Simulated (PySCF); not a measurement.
# One shape, several levels: KI (Potassium Iodide)

Wanted: a comparison of 3 runs (HF/def2-SVP, TPSSh/def2-TZVP, BLYP/6-311G**) of KI (Potassium Iodide). Input form: a Python script.

The calculation is run with PySCF 2.14.0.

**What is known from experiment.**

The equilibrium K–I distance is 5.7596 a₀ (about 3.0 Å) in a reference compilation [2]; as an equilibrium value, it compares directly with the minimum of a calculated potential curve. Other compiled values are a dipole moment of 10.82 D [3] and an electron affinity of 0.728 ± 0.01 eV [1].

The compiled bond energy is 326 kJ/mol [5]. Spin-orbit coupling lowers the ground level of the free iodine atom by about 0.3 eV, so a calculation that omits it overestimates the energy of dissociation into neutral atoms by about 30 kJ/mol. The enthalpy of formation of the gas from the elements at 298 K is −29.8 kcal/mol, an older compiled value [6].

For dissociation into K⁺ and I⁻, two compiled well depths disagree: 4.601 eV [4] and 0.1622 a.u., or about 4.4 eV [2]. The first is preferable, because the bond energy above, combined with the ionisation energy of potassium and the electron affinity of iodine, leads to about 4.7 eV. The second is an old value, a few percent too low.

Two further values are doubtful. The appearance potential of KI⁺ from the vapour, 8.2 ± 0.3 eV [7], lies about 1 eV above later ionisation energies. The ¹²⁷I quadrupole coupling, 60 MHz in magnitude [8], is an old, rough figure and probably too small.

Sources

[1] a printed reference work, on electron affinities of molecules and radicals
[2] a printed reference work, on semiempirical potential curves for alkali halide diatomics
[3] a printed reference work, on molecular shape, bond polarity and dipole moments
[4] a printed reference work, on ionic bond model for alkali halide molecules
[5] a printed reference work, on melting points, boiling points and bond dissociation energies
[6] a printed reference work, on thermodynamic tables of gaseous halides and elements
[7] a printed reference work, on appearance potentials of alkali halide vapours
[8] a printed reference work, on nuclear quadrupole coupling in diatomic halides

This is context; the session makes no direct comparison.

**1. The structure to begin with**

KI: 2 atoms, total charge 0, spin state singlet. As SMILES, `[K][I]`. The bond length is the measured one.

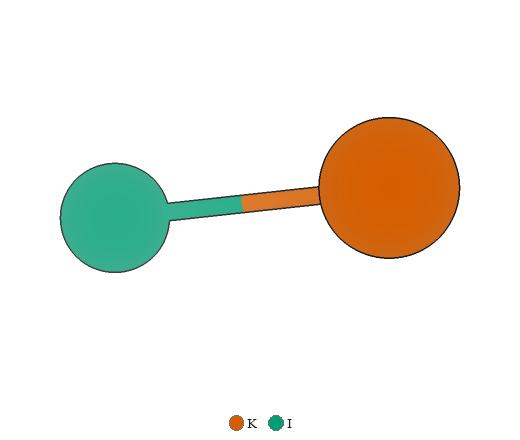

Viewed from a chosen angle; potassium orange, iodine teal.

**2. Energy and forces at HF/def2-SVP (core potential) (run 1)**

The input, run.py:

```python
import pyscf.grad
from pyscf import gto, scf

mol = gto.M(
    atom=[
    ('K', (0.000000, 0.000000, 0.000000)),
    ('I', (0.000000, 0.000000, 3.047844)),
],
    max_memory=1860,
    basis='def2-svp',
    verbose=4,
    charge=0,
    ecp={'I': 'def2-svp'},
)

mf = scf.RHF(mol)
mf.conv_tol = 1e-10
mf.kernel()
if not mf.converged:
    mf = mf.newton().run(mf.mo_coeff, mf.mo_occ)

e_tot = mf.e_tot
print('E = %.10f Eh' % e_tot)
grad = mf.Gradients().kernel()
mf.analyze()
```

Started as:

```console
$ OMP_NUM_THREADS=1 python run.py
```

The log of the run:

```text
PySCF version 2.14.0

[INPUT] num. atoms = 2
[INPUT] num. electrons = 44
[INPUT] charge = 0
[INPUT] spin (= nelec alpha-beta = 2S) = 0
[INPUT] symmetry False subgroup None
[INPUT] Mole.unit = angstrom
[INPUT] Symbol           X                Y                Z      unit          X                Y                Z       unit  Magmom
[INPUT]  1 K      0.000000000000   0.000000000000   0.000000000000 AA    0.000000000000   0.000000000000   0.000000000000 Bohr   0.0
[INPUT]  2 I      0.000000000000   0.000000000000   3.047844000000 AA    0.000000000000   0.000000000000   5.759590430399 Bohr   0.0

nuclear repulsion = 82.4711419570687
number of shells = 20
number of NR pGTOs = 112
number of NR cGTOs = 50
basis = def2-svp
ecp = {'I': 'def2-svp'}

[... 41 lines left out ...]
converged SCF energy = -895.823012648301
[... 18 lines left out ...]
MO #1   energy= -133.544593405463  occ= 2
[... 6 lines left out ...]
MO #8   energy= -5.46531577411638  occ= 2
[... 6 lines left out ...]
MO #15  energy= -1.76939623234897  occ= 2
[... 6 lines left out ...]
MO #22  energy= -0.280970553733957 occ= 2
[... 6 lines left out ...]
MO #29  energy= 0.207884796829683  occ= 0
[... 6 lines left out ...]
MO #36  energy= 0.673282650789278  occ= 0
[... 6 lines left out ...]
MO #43  energy= 0.730760903649651  occ= 0
[... 6 lines left out ...]
MO #50  energy= 56.6886679497331   occ= 0
[... 55 lines left out ...]
Dipole moment(X, Y, Z, Debye):  0.00000, -0.00000, -11.63686
```

Wall time 3.9 s (1 thread of Intel Xeon at 2.70GHz, shared host); peak memory 0.12 GiB.

**3. Energy and forces at TPSSh/def2-TZVP (core potential) (run 2)**

The input, job.py:

```python
# Potassium Iodide
import pyscf.grad
from pyscf import gto, dft

system = gto.M(
    atom=[
    ('K', (0.000000, 0.000000, 0.000000)),
    ('I', (0.000000, 0.000000, 3.047844)),
],
    basis='def2-tzvp',
    ecp={'I': 'def2-svp'},
    verbose=4,
    charge=0,
    spin=0,
    max_memory=1860,
)

mf = dft.RKS(system, xc='tpssh')
mf.grids.level = 5
mf.conv_tol = 1e-10
mf.kernel()
if not mf.converged:
    mf = mf.newton().run(mf.mo_coeff, mf.mo_occ)

e_final = mf.e_tot
print(f'total energy: {e_final:.8f} hartree')
grad = mf.Gradients().kernel()
dip = mf.dip_moment()
pop, q = mf.mulliken_pop()
```

Started as:

```console
$ OMP_NUM_THREADS=1 python job.py
```

The log of the run:

```text
PySCF version 2.14.0

[INPUT] num. atoms = 2
[INPUT] num. electrons = 44
[INPUT] charge = 0
[INPUT] spin (= nelec alpha-beta = 2S) = 0
[INPUT] symmetry False subgroup None
[INPUT] Mole.unit = angstrom
[INPUT] Symbol           X                Y                Z      unit          X                Y                Z       unit  Magmom
[INPUT]  1 K      0.000000000000   0.000000000000   0.000000000000 AA    0.000000000000   0.000000000000   0.000000000000 Bohr   0.0
[INPUT]  2 I      0.000000000000   0.000000000000   3.047844000000 AA    0.000000000000   0.000000000000   5.759590430399 Bohr   0.0

nuclear repulsion = 82.4711419570687
number of shells = 29
number of NR pGTOs = 160
number of NR cGTOs = 83
basis = def2-tzvp
ecp = {'I': 'def2-svp'}

[... 56 lines left out ...]
converged SCF energy = -897.639120540232
total energy: -897.63912054 hartree
[... 9 lines left out ...]
Dipole moment(X, Y, Z, Debye): -0.00000, -0.00000, -10.90132
[... 86 lines left out ...]
charge of    1I =     -0.73087
```

Run time: 29 s. Hardware: 1 thread of Intel Xeon at 2.70GHz, shared host; peak memory 0.8 GiB.

**4. Energy and forces at BLYP/6-311G(d,p) (run 3)**

The input, geometry.xyz:

```xyz
2

K      0.000000     0.000000     0.000000
I      0.000000     0.000000     3.047844
```

The input, job.py:

```python
import pyscf.grad
from pyscf import gto, dft

mol = gto.M(
    atom='geometry.xyz',
    spin=0,
    verbose=4,
    basis='6-311g**',
    max_memory=1860,
)

mf = dft.RKS(mol)
mf.xc = 'blyp'
mf.conv_tol = 1e-10
mf.grids.level = 5
mf.kernel()
if not mf.converged:
    mf = mf.newton().run(mf.mo_coeff, mf.mo_occ)

e_tot = mf.e_tot
print('E(%s) = %.9f' % ('BLYP', e_tot))
grad = mf.Gradients().kernel()
dip = mf.dip_moment()
pop, q = mf.mulliken_pop()
```

Started as:

```console
$ OMP_NUM_THREADS=1 python job.py
```

The log of the run:

```text
PySCF version 2.14.0

[INPUT] num. atoms = 2
[INPUT] num. electrons = 72
[INPUT] charge = 0
[INPUT] spin (= nelec alpha-beta = 2S) = 0
[INPUT] symmetry False subgroup None
[INPUT] Mole.unit = angstrom
[INPUT] Symbol           X                Y                Z      unit          X                Y                Z       unit  Magmom
[INPUT]  1 K      0.000000000000   0.000000000000   0.000000000000 AA    0.000000000000   0.000000000000   0.000000000000 Bohr   0.0
[INPUT]  2 I      0.000000000000   0.000000000000   3.047844000000 AA    0.000000000000   0.000000000000   5.759590430399 Bohr   0.0

nuclear repulsion = 174.838820948986
number of shells = 41
number of NR pGTOs = 153
number of NR cGTOs = 101
basis = 6-311g**
ecp = {}

[... 55 lines left out ...]
converged SCF energy = -7519.53687106299
[... 10 lines left out ...]
Dipole moment(X, Y, Z, Debye): -0.00000,  0.00000, -10.69571
[... 104 lines left out ...]
charge of    1I =     -0.69614
```

Wall time 26 s (1 thread of Intel Xeon at 2.70GHz, shared host); peak memory 1 GiB.

**5. The series**

```tsv
run	level	integration grid	core potential	energy (Eh)	dipole moment (D)	HOMO energy (eV)	LUMO energy (eV)	wall time
1	HF/def2-SVP (core potential)	–	def2-svp	-895.823013	11.64	-7.65	-0.31	3.9 s
2	TPSSh/def2-TZVP (core potential)	5	def2-svp	-897.639121	10.90	-4.92	-1.69	29 s
3	BLYP/6-311G**	5	–	-7519.536871	10.70	-4.37	-2.12	26 s
```

**6. Results**

```
                       quantity           value
            run 3: total energy  -7519.53687 Eh
           run 3: dipole moment         10.70 D
             run 3: HOMO energy        -4.37 eV
             run 3: LUMO energy        -2.12 eV
           run 3: HOMO–LUMO gap         2.25 eV
run 3: largest force on an atom      0.195 eV/Å
```

**Reading.** The dipole moment (its size) runs from 10.70 D (BLYP/6-311G**) to 11.64 D (HF/def2-SVP). The two ends differ in method and basis and core potential. The HOMO–LUMO gap runs from 2.25 eV (BLYP/6-311G**) to 7.34 eV (HF/def2-SVP). Totals of different functionals can't be ranked against each other. Some runs of one species differ in core potentials or relativity; totals across that change don't compare. In run 3 relativity is left out where basis or elements ask for it. All runs together took 58 s, the longest 29 s.
